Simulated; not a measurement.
**InCl3: energies up the ladder**

The task, for InCl3: energies up the ladder.

Computed with an electronic-structure code (the levels named in each step, unless a step's input says otherwise).

**The experiment to reproduce.**

From a printed reference work, monograph, for the gas of Cl3In: ionisation energy 11.45 eV.

The runs below are set against these values where they give the same quantity.

## (1) Starting point

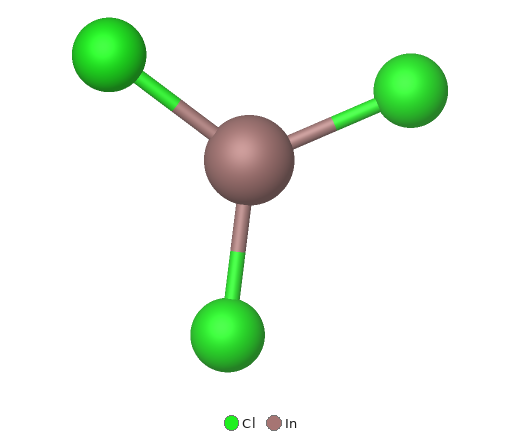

Start, viewed from a chosen angle; chlorine green, indium brown.

As a file:

```xyz
4

Cl   -0.7070    2.1843    0.0201
In   -0.0004    0.0000    0.0000
Cl   -1.5382   -1.7043   -0.0274
Cl    2.2453   -0.4800    0.0072
```

## (2) A rough first relaxation, PBE-D4/def2-SVP

This run stands in another session on the same molecule. It ended at:

```xyz
4

Cl   -0.7212    2.2280    0.0205
In   -0.0002    0.0001    0.0000
Cl   -1.5689   -1.7384   -0.0279
Cl    2.2898   -0.4896    0.0073
```

## (3) Relaxation, PBE0-D4/def2-TZVPP

This run stands in another session on the same molecule. It ended at:

```xyz
4

Cl   -0.7062    2.1815    0.0201
In   -0.0001    0.0000    0.0000
Cl   -1.5363   -1.7021   -0.0273
Cl    2.2422   -0.4794    0.0072
```

## (4) Frequencies, PBE0-D4/def2-TZVPP

input.yaml

```yaml
crystal:
  periodic: [false, false, false]
  atoms:
    - { symbol: Cl, position_ang: [-0.70621955, 2.18151675, 0.02009969] }
    - { symbol: In, position_ang: [-0.0001148, 3.13e-05, -7.44e-06] }
    - { symbol: Cl, position_ang: [-1.53630719, -1.70211522, -0.02731832] }
    - { symbol: Cl, position_ang: [2.24221154, -0.47940283, 0.00719606] }
basis:
  gaussian: { orbitals: def2-TZVPP }
hamiltonian:
  xc: pbe0
  dispersion: d4
phonons: {}
```

Launch:

```sh
$ dft run input.yaml --threads 4 --pin off --max-ram 10240MiB --backend cpu --events-out ev --progress --plain --runs-dir out
```

The program printed:

```text
Warning: RAYON_NUM_THREADS=4 ignored (pool sized by the plan → 4); use --threads N
Engine: dft, x86_64-unknown-linux-gnu
Functional definition: PBE0
  parameter a = 0.25
  parameter kappa = 0.804
  parameter beta = 0.06672455060314922
  exchange = (1 - a)*pbe_x(kappa = kappa, mu = beta*pi^2/3) + a*exact_x
  correlation = pbe_c(beta = beta)
1456 factors; their error is unknown
mean field evaluation 1: about -42733.1127 eV, gradient 2.6e1 eV
mean field evaluation 2: about -42732.0740 eV, gradient 3.6e1 eV
mean field evaluation 4: about -42734.8054 eV, gradient 7.2e-1 eV
mean field evaluation 8: about -42734.9475 eV, gradient 2.2e-2 eV
mean field -42734.94747290 eV, -1570.4803528414 hartree, gradient 1.2e-5 eV, S^2 0.000000; 0 other end points of the search recorded, 0 dependent functions left out
the calculation of the forces begins
reference -42734.94751068 eV, -1570.4803542296 hartree; 36, 36 occupied and 140, 140 virtual orbitals, 1456 factors
these checks for a lower state are left out or cut short: stability, starts, cluster_reference, orbital_swaps, neighbouring_geometries, increment
1456 factors; their error is unknown
mean field evaluation 16: about -42734.8068 eV, gradient 2.3e-1 eV
mean field -42734.94742986 eV, -1570.4803512597 hartree, gradient 6.4e-7 eV, S^2 0.000000; 0 other end points of the search recorded, 0 dependent functions left out
the calculation of the forces begins
reference -42734.94746764 eV, -1570.4803526479 hartree; 36, 36 occupied and 140, 140 virtual orbitals, 1456 factors
these checks for a lower state are left out or cut short: stability, starts, cluster_reference, orbital_swaps, neighbouring_geometries, increment
1456 factors; their error is unknown
mean field -42734.94748326 eV, -1570.4803532221 hartree, gradient 6.6e-7 eV, S^2 0.000000; 0 other end points of the search recorded, 0 dependent functions left out
the calculation of the forces begins
reference -42734.94752104 eV, -1570.4803546102 hartree; 36, 36 occupied and 140, 140 virtual orbitals, 1456 factors
these checks for a lower state are left out or cut short: stability, starts, cluster_reference, orbital_swaps, neighbouring_geometries, increment
1456 factors; their error is unknown
mean field evaluation 32: about -42734.9474 eV, gradient 1.8e-1 eV
mean field -42734.94742672 eV, -1570.4803511441 hartree, gradient 6.2e-7 eV, S^2 0.000000; 0 other end points of the search recorded, 0 dependent functions left out
the calculation of the forces begins
reference -42734.94746449 eV, -1570.4803525323 hartree; 36, 36 occupied and 140, 140 virtual orbitals, 1456 factors
these checks for a lower state are left out or cut short: stability, starts, cluster_reference, orbital_swaps, neighbouring_geometries, increment
1456 factors; their error is unknown
mean field -42734.94742678 eV, -1570.4803511464 hartree, gradient 6.4e-7 eV, S^2 0.000000; 0 other end points of the search recorded, 0 dependent functions left out
the calculation of the forces begins
reference -42734.94746455 eV, -1570.4803525346 hartree; 36, 36 occupied and 140, 140 virtual orbitals, 1456 factors
these checks for a lower state are left out or cut short: stability, starts, cluster_reference, orbital_swaps, neighbouring_geometries, increment
1456 factors; their error is unknown
mean field -42734.94741214 eV, -1570.4803506084 hartree, gradient 6.5e-7 eV, S^2 0.000000; 0 other end points of the search recorded, 0 dependent functions left out
the calculation of the forces begins
reference -42734.94744992 eV, -1570.4803519966 hartree; 36, 36 occupied and 140, 140 virtual orbitals, 1456 factors
these checks for a lower state are left out or cut short: stability, starts, cluster_reference, orbital_swaps, neighbouring_geometries, increment
1456 factors; their error is unknown
mean field -42734.94748076 eV, -1570.4803531301 hartree, gradient 6.5e-7 eV, S^2 0.000000; 0 other end points of the search recorded, 0 dependent functions left out
the calculation of the forces begins
reference -42734.94751853 eV, -1570.4803545182 hartree; 36, 36 occupied and 140, 140 virtual orbitals, 1456 factors
these checks for a lower state are left out or cut short: stability, starts, cluster_reference, orbital_swaps, neighbouring_geometries, increment
1456 factors; their error is unknown
mean field evaluation 64: about -42734.9474 eV, gradient 3.5e-4 eV
mean field -42734.94743981 eV, -1570.4803516254 hartree, gradient 6.5e-7 eV, S^2 0.000000; 0 other end points of the search recorded, 0 dependent functions left out
the calculation of the forces begins
reference -42734.94747759 eV, -1570.4803530136 hartree; 36, 36 occupied and 140, 140 virtual orbitals, 1456 factors
these checks for a lower state are left out or cut short: stability, starts, cluster_reference, orbital_swaps, neighbouring_geometries, increment
1456 factors; their error is unknown
mean field -42734.94748344 eV, -1570.4803532288 hartree, gradient 6.5e-7 eV, S^2 0.000000; 0 other end points of the search recorded, 0 dependent functions left out
the calculation of the forces begins
reference -42734.94752122 eV, -1570.4803546170 hartree; 36, 36 occupied and 140, 140 virtual orbitals, 1456 factors
Total energy: -42735.06760829 eV, -1570.4847677354 hartree
Atom 0 at    -0.706220     2.181517     0.020100 Å, force     0.000476    -0.001471    -0.000014 eV/Å
Atom 1 at    -0.000115     0.000031    -0.000007 Å, force     0.000006    -0.000019    -0.000000 eV/Å
Atom 2 at    -1.536307    -1.702115    -0.027318 Å, force     0.001084     0.001174     0.000019 eV/Å
Atom 3 at     2.242212    -0.479403     0.007196 Å, force    -0.001566     0.000316    -0.000005 eV/Å
Dipole moment:    -0.000015     0.000045     0.000000 e Å
Vibrations: 89.86 89.99 101.11 349.65 398.34 398.43 cm⁻¹, zero-point energy 0.088487 eV
```

Wall time 34 s (4 threads of Intel Xeon Platinum 8259CL at 2.50GHz (Skylake/Cascade Lake), shared host); peak memory 0.55 GiB.

Harmonic frequencies (cm⁻¹; negative: imaginary): 90, 90, 101, 350, 398, 398.

## (5) Single point, PBE-D4/def2-TZVPP

Edit input.yaml of step 4 so:

```diff
@@ -10,4 +10,3 @@
 hamiltonian:
-  xc: pbe0
+  xc: pbe
   dispersion: d4
-phonons: {}
```

Launch:

```sh
$ dft run input.yaml --threads 4 --pin off --max-ram 10240MiB --backend cpu --events-out ev --progress --plain --runs-dir out
```

The program printed:

```text
Warning: RAYON_NUM_THREADS=4 ignored (pool sized by the plan → 4); use --threads N
[... 1 set-up line as earlier in the session ...]
Functional definition: PBE
[... 2 set-up lines as earlier in the session ...]
  exchange = pbe_x(kappa = kappa, mu = beta*pi^2/3)
[... 1 set-up line as earlier in the session ...]
1270 factors; their error is unknown
mean field evaluation 1: about -42729.6893 eV, gradient 3.1e1 eV
mean field evaluation 2: about -42725.1683 eV, gradient 5.5e1 eV
mean field evaluation 4: about -42731.9573 eV, gradient 1.5e0 eV
mean field evaluation 8: about -42731.9365 eV, gradient 1.0e-1 eV
mean field evaluation 16: about -42731.9365 eV, gradient 3.2e-5 eV
mean field -42731.93649907 eV, -1570.3697015941 hartree, gradient 3.2e-5 eV, S^2 0.000000; 0 other end points of the search recorded, 0 dependent functions left out
reference -42731.93655241 eV, -1570.3697035541 hartree; 36, 36 occupied and 140, 140 virtual orbitals, 1270 factors
Total energy: -42732.07347162 eV, -1570.3747352423 hartree
```

Wall time 1.9 s (4 threads of Intel Xeon Platinum 8259CL at 2.50GHz (Skylake/Cascade Lake), shared host); peak memory 0.26 GiB.

## (6) Single point, r2SCAN-D4/def2-TZVPP

Edit input.yaml of step 5 so:

```diff
@@ -10,3 +10,3 @@
 hamiltonian:
-  xc: pbe
+  xc: r2scan
   dispersion: d4
```

Launch:

```sh
$ dft run input.yaml --threads 4 --pin off --max-ram 10240MiB --backend cpu --events-out ev --progress --plain --runs-dir out
```

The program printed:

```text
Warning: RAYON_NUM_THREADS=4 ignored (pool sized by the plan → 4); use --threads N
[... 1 set-up line as earlier in the session ...]
Functional definition: r2SCAN
  parameter k0 = 0.174
  parameter k1 = 0.065
  parameter a1 = 4.9479
  exchange = r2scan_x(k0 = k0, k1 = k1, a1 = a1)
  correlation = r2scan_c
1270 factors; their error is unknown
mean field evaluation 1: about -42744.9679 eV, gradient 2.8e1 eV
mean field evaluation 2: about -42742.5163 eV, gradient 4.4e1 eV
mean field evaluation 4: about -42746.8099 eV, gradient 8.4e-1 eV
mean field evaluation 8: about -42746.7849 eV, gradient 1.3e-2 eV
mean field -42746.78494822 eV, -1570.9153720355 hartree, gradient 7.1e-5 eV, S^2 0.000000; 0 other end points of the search recorded, 0 dependent functions left out
reference -42746.78496326 eV, -1570.9153725882 hartree; 36, 36 occupied and 140, 140 virtual orbitals, 1270 factors
Total energy: -42746.81606336 eV, -1570.9165154960 hartree
```

Run time: 4.1 s. Hardware: 4 threads of Intel Xeon Platinum 8259CL at 2.50GHz (Skylake/Cascade Lake), shared host; peak memory 0.28 GiB.

## (7) Single point, B3LYP-D4/def2-TZVPP

Edit input.yaml of step 6 so:

```diff
@@ -10,3 +10,3 @@
 hamiltonian:
-  xc: r2scan
+  xc: { name: B3LYP }
   dispersion: d4
```

Launch:

```sh
$ dft run input.yaml --threads 4 --pin off --max-ram 10240MiB --backend cpu --events-out ev --progress --plain --runs-dir out
```

The program printed:

```text
Warning: RAYON_NUM_THREADS=4 ignored (pool sized by the plan → 4); use --threads N
[... 1 set-up line as earlier in the session ...]
Functional definition: B3LYP
  parameter a0 = 0.2
  parameter ax = 0.72
  parameter ac = 0.81
  exchange = (1 - a0 - ax)*slater_x + ax*b88_x + a0*exact_x
  correlation = (1 - ac)*vwn_rpa_c + ac*lyp_c
1404 factors; their error is unknown
mean field evaluation 1: about -42748.0693 eV, gradient 2.9e1 eV
mean field evaluation 2: about -42746.1153 eV, gradient 4.3e1 eV
mean field evaluation 4: about -42750.0599 eV, gradient 8.4e-1 eV
mean field evaluation 8: about -42750.1688 eV, gradient 2.2e-2 eV
mean field -42750.16882300 eV, -1571.0397271402 hartree, gradient 1.1e-5 eV, S^2 0.000000; 0 other end points of the search recorded, 0 dependent functions left out
reference -42750.16909890 eV, -1571.0397372792 hartree; 36, 36 occupied and 140, 140 virtual orbitals, 1404 factors
Total energy: -42750.39415250 eV, -1571.0480078464 hartree
```

It took 3.2 s on 4 threads of Intel Xeon Platinum 8259CL at 2.50GHz (Skylake/Cascade Lake), shared host; peak memory 0.42 GiB.

## (8) Single point, wB97M-V/def2-TZVPP

Edit input.yaml of step 7 so:

```diff
@@ -10,3 +10,2 @@
 hamiltonian:
-  xc: { name: B3LYP }
-  dispersion: d4
+  xc: { name: wB97M-V }
```

Launch:

```sh
$ dft run input.yaml --threads 4 --pin off --max-ram 10240MiB --backend cpu --events-out ev --progress --plain --runs-dir out
```

The program printed:

```text
Warning: RAYON_NUM_THREADS=4 ignored (pool sized by the plan → 4); use --threads N
[... 1 set-up line as earlier in the session ...]
Functional definition: wB97M-V
  parameter omega = 0.3/bohr
  parameter cx = 0.15
  parameter cx01 = 1.007
  parameter cx10 = 0.259
  parameter css00 = 0.443
  parameter css04 = -1.437
  parameter css10 = -4.535
  parameter css20 = -3.390
  parameter css43 = 4.278
  parameter cos00 = 1.000
  parameter cos10 = 1.358
  parameter cos20 = 2.924
  parameter cos21 = -8.812
  parameter cos60 = -1.390
  parameter cos61 = 9.142
  parameter b = 6.0
  parameter c = 0.01
  gx(w, u) = 1 - cx + cx01*u + cx10*w
  gss(w, u) = css00 + css04*u^4 + css10*w + css20*w^2 + css43*w^4*u^3
  gos(w, u) = cos00 + cos10*w + (cos20 + cos21*u)*w^2 + (cos60 + cos61*u)*w^6
  exchange = spin_sum(e_x_unif_sr(omega)*gx(b97_w, b97_u_x)) + cx*exact_x_sr(omega) + exact_x_lr(omega)
  correlation = spin_sum(e_c_pw_mod_same_spin*gss(b97_w, b97_u_same))
      + integral(e_c_pw_mod_opposite_spin*gos(b97_w_opposite, b97_u_opposite)) + vv10(b, c)
1354 factors; their error is unknown
204 factors; integrals over basis functions are off by at most 3.2e-5 eV
mean field evaluation 1: about -42742.4285 eV, gradient 2.4e1 eV
mean field evaluation 2: about -42743.0699 eV, gradient 2.3e1 eV
mean field evaluation 4: about -42744.0688 eV, gradient 5.0e-1 eV
mean field evaluation 8: about -42744.1482 eV, gradient 1.2e-1 eV
mean field evaluation 16: about -42744.1482 eV, gradient 1.7e-5 eV
mean field -42744.14821082 eV, -1570.8184737232 hartree, gradient 1.7e-5 eV, S^2 0.000000; 0 other end points of the search recorded, 0 dependent functions left out
reference -42744.14827219 eV, -1570.8184759787 hartree; 36, 36 occupied and 140, 140 virtual orbitals, 1354 factors
Total energy: -42744.14827219 eV, -1570.8184759787 hartree
```

It took 7.2 s on 4 threads of Intel Xeon Platinum 8259CL at 2.50GHz (Skylake/Cascade Lake), shared host; peak memory 0.52 GiB.

## (9) Single point, B2PLYP/def2-TZVPP

Edit input.yaml of step 8 so:

```diff
@@ -10,2 +10,2 @@
 hamiltonian:
-  xc: { name: wB97M-V }
+  xc: { name: B2PLYP }
```

Launch:

```sh
$ dft run input.yaml --threads 4 --pin off --max-ram 10240MiB --backend cpu --events-out ev --progress --plain --runs-dir out
```

The program printed:

```text
Warning: RAYON_NUM_THREADS=4 ignored (pool sized by the plan → 4); use --threads N
[... 1 set-up line as earlier in the session ...]
Functional definition: B2PLYP
  parameter a = 0.53
  parameter c = 0.27
  exchange = (1 - a)*b88_x + a*exact_x
  correlation = (1 - c)*lyp_c + c*(mp2_os + mp2_ss)
1229 factors; integrals over basis functions are off by at most 9.7e-4 eV
mean field evaluation 1: about -42721.8402 eV, gradient 2.4e1 eV
mean field evaluation 2: about -42721.9615 eV, gradient 2.4e1 eV
mean field evaluation 4: about -42723.4951 eV, gradient 1.9e0 eV
mean field evaluation 8: about -42723.5065 eV, gradient 1.5e-1 eV
mean field evaluation 16: about -42723.5066 eV, gradient 1.7e-5 eV
mean field -42723.50658532 eV, -1570.0599079776 hartree, gradient 1.4e-6 eV, S^2 0.000000; 0 other end points of the search recorded, 0 dependent functions left out
19 core orbitals not correlated: weight in the atoms' cores, before any rotation towards them, 1.000 or more for the frozen orbitals, at most 0.000 for the correlated occupied ones
reference -42723.50675782 eV, -1570.0599143169 hartree; 17, 17 occupied and 140, 140 virtual orbitals, 1229 factors
second order -27.38659487 eV of doubles, -0.00000000 eV of singles
Total energy: -42730.90113844 eV, -1570.3316527924 hartree
```

Run time: 5.7 s. Hardware: 4 threads of Intel Xeon Platinum 8259CL at 2.50GHz (Skylake/Cascade Lake), shared host; peak memory 0.43 GiB.

## (10) Single point, LDA/def2-TZVPP

Edit input.yaml of step 9 so:

```diff
@@ -10,2 +10,2 @@
 hamiltonian:
-  xc: { name: B2PLYP }
+  xc: lda
```

Launch:

```sh
$ dft run input.yaml --threads 4 --pin off --max-ram 10240MiB --backend cpu --events-out ev --progress --plain --runs-dir out
```

The program printed:

```text
Warning: RAYON_NUM_THREADS=4 ignored (pool sized by the plan → 4); use --threads N
[... 1 set-up line as earlier in the session ...]
Functional definition: SPW92
  exchange = slater_x
  correlation = pw_c
1270 factors; their error is unknown
mean field evaluation 1: about -42615.0677 eV, gradient 3.2e1 eV
mean field evaluation 2: about -42610.1787 eV, gradient 5.8e1 eV
mean field evaluation 4: about -42617.3401 eV, gradient 2.0e0 eV
mean field evaluation 8: about -42617.3227 eV, gradient 1.2e-2 eV
mean field -42617.32267762 eV, -1566.1577213438 hartree, gradient 8.9e-5 eV, S^2 0.000000; 0 other end points of the search recorded, 0 dependent functions left out
reference -42617.32272593 eV, -1566.1577231192 hartree; 36, 36 occupied and 140, 140 virtual orbitals, 1270 factors
Total energy: -42617.32272593 eV, -1566.1577231192 hartree
```

Wall time 1.4 s (4 threads of Intel Xeon Platinum 8259CL at 2.50GHz (Skylake/Cascade Lake), shared host); peak memory 0.25 GiB.

## (11) Single point, PBE0-D4/def2-SVP

Edit input.yaml of step 10 so:

```diff
@@ -8,4 +8,5 @@
 basis:
-  gaussian: { orbitals: def2-TZVPP }
+  gaussian: { orbitals: def2-SVP }
 hamiltonian:
-  xc: lda
+  xc: pbe0
+  dispersion: d4
```

Launch:

```sh
$ dft run input.yaml --threads 4 --pin off --max-ram 10240MiB --backend cpu --events-out ev --progress --plain --runs-dir out
```

The program printed:

```text
Warning: RAYON_NUM_THREADS=4 ignored (pool sized by the plan → 4); use --threads N
[... 7 set-up lines as earlier in the session ...]
813 factors; integrals over basis functions are off by at most 2.6e-4 eV
mean field evaluation 1: about -42720.1523 eV, gradient 2.3e1 eV
mean field evaluation 2: about -42719.1971 eV, gradient 3.0e1 eV
mean field evaluation 4: about -42721.6349 eV, gradient 3.6e-1 eV
mean field evaluation 8: about -42721.6953 eV, gradient 3.3e-2 eV
mean field evaluation 16: about -42721.6953 eV, gradient 1.5e-5 eV
mean field -42721.69526376 eV, -1569.9933431382 hartree, gradient 1.5e-5 eV, S^2 0.000000; 0 other end points of the search recorded, 0 dependent functions left out
reference -42721.69529632 eV, -1569.9933443345 hartree; 36, 36 occupied and 44, 44 virtual orbitals, 813 factors
Total energy: -42721.81539393 eV, -1569.9977578403 hartree
```

It took 1.7 s on 4 threads of Intel Xeon Platinum 8259CL at 2.50GHz (Skylake/Cascade Lake), shared host; peak memory 0.18 GiB.

## (12) Single point, PBE-D4/def2-SVP

Edit input.yaml of step 11 so:

```diff
@@ -10,3 +10,3 @@
 hamiltonian:
-  xc: pbe0
+  xc: pbe
   dispersion: d4
```

Launch:

```sh
$ dft run input.yaml --threads 4 --pin off --max-ram 10240MiB --backend cpu --events-out ev --progress --plain --runs-dir out
```

The program printed:

```text
Warning: RAYON_NUM_THREADS=4 ignored (pool sized by the plan → 4); use --threads N
[... 6 set-up lines as earlier in the session ...]
901 factors; their error is unknown
mean field evaluation 1: about -42716.8395 eV, gradient 2.5e1 eV
mean field evaluation 2: about -42712.8205 eV, gradient 4.5e1 eV
mean field evaluation 4: about -42718.5544 eV, gradient 8.1e-1 eV
mean field evaluation 8: about -42718.5151 eV, gradient 5.3e-2 eV
mean field evaluation 16: about -42718.5151 eV, gradient 1.7e-5 eV
mean field -42718.51510075 eV, -1569.8764743030 hartree, gradient 1.7e-5 eV, S^2 0.000000; 0 other end points of the search recorded, 0 dependent functions left out
reference -42718.51514422 eV, -1569.8764759004 hartree; 36, 36 occupied and 44, 44 virtual orbitals, 901 factors
Total energy: -42718.65206343 eV, -1569.8815075886 hartree
```

Wall time 0.94 s (4 threads of Intel Xeon Platinum 8259CL at 2.50GHz (Skylake/Cascade Lake), shared host); peak memory 0.14 GiB.

## (13) Single point, CCSD(T)/def2-TZVPP

Edit input.yaml of step 12 so:

```diff
@@ -8,5 +8,4 @@
 basis:
-  gaussian: { orbitals: def2-SVP }
-hamiltonian:
-  xc: pbe
-  dispersion: d4
+  gaussian: { orbitals: def2-TZVPP }
+correlation:
+  method: ccsd_t
```

Launch:

```sh
$ dft run input.yaml --threads 4 --pin off --max-ram 10240MiB --backend cpu --events-out ev --progress --plain --runs-dir out
```

The program printed:

```text
Warning: RAYON_NUM_THREADS=4 ignored (pool sized by the plan → 4); use --threads N
[... 1 set-up line as earlier in the session ...]
Functional definition: HF
  exchange = exact_x
  correlation = 0
1229 factors; integrals over basis functions are off by at most 9.7e-4 eV
mean field evaluation 1: about -42663.7990 eV, gradient 2.2e1 eV
mean field evaluation 2: about -42663.8366 eV, gradient 2.2e1 eV
mean field evaluation 4: about -42665.2466 eV, gradient 1.5e0 eV
mean field evaluation 8: about -42665.2617 eV, gradient 5.6e-5 eV
mean field evaluation 16: about -42665.1895 eV, gradient 1.4e0 eV
mean field -42665.26169753 eV, -1567.9194478310 hartree, gradient 1.3e-6 eV, S^2 0.000000; 0 other end points of the search recorded, 0 dependent functions left out
19 core orbitals not correlated: weight in the atoms' cores, before any rotation towards them, 1.000 or more for the frozen orbitals, at most 0.000 for the correlated occupied ones
reference -42665.26169753 eV, -1567.9194478310 hartree; 17, 17 occupied and 140, 140 virtual orbitals, 1229 factors
second order -22.54902178 eV of doubles, -0.00000000 eV of singles
cycle   1  -23.03366271 eV  change   -4.8e-1 eV  update   1.0e-1
cycle   2  -23.50673845 eV  change   -4.7e-1 eV  update   2.7e-2
cycle   3  -23.60202618 eV  change   -9.5e-2 eV  update   1.6e-2
cycle   4  -23.58912624 eV  change    1.3e-2 eV  update   4.4e-3
cycle   5  -23.58621862 eV  change    2.9e-3 eV  update   1.6e-3
cycle   6  -23.58653466 eV  change   -3.2e-4 eV  update   3.8e-4
cycle   7  -23.58648206 eV  change    5.3e-5 eV  update   1.1e-4
cycle   8  -23.58649348 eV  change   -1.1e-5 eV  update   3.1e-5
perturbative correction -0.94341891 eV, -0.0346700053 hartree
Total energy: -42689.79160991 eV, -1568.8209054842 hartree
```

It took 14 s on 4 threads of Intel Xeon Platinum 8259CL at 2.50GHz (Skylake/Cascade Lake), shared host; peak memory 0.99 GiB.

(Part 1 of 2 ends here.)
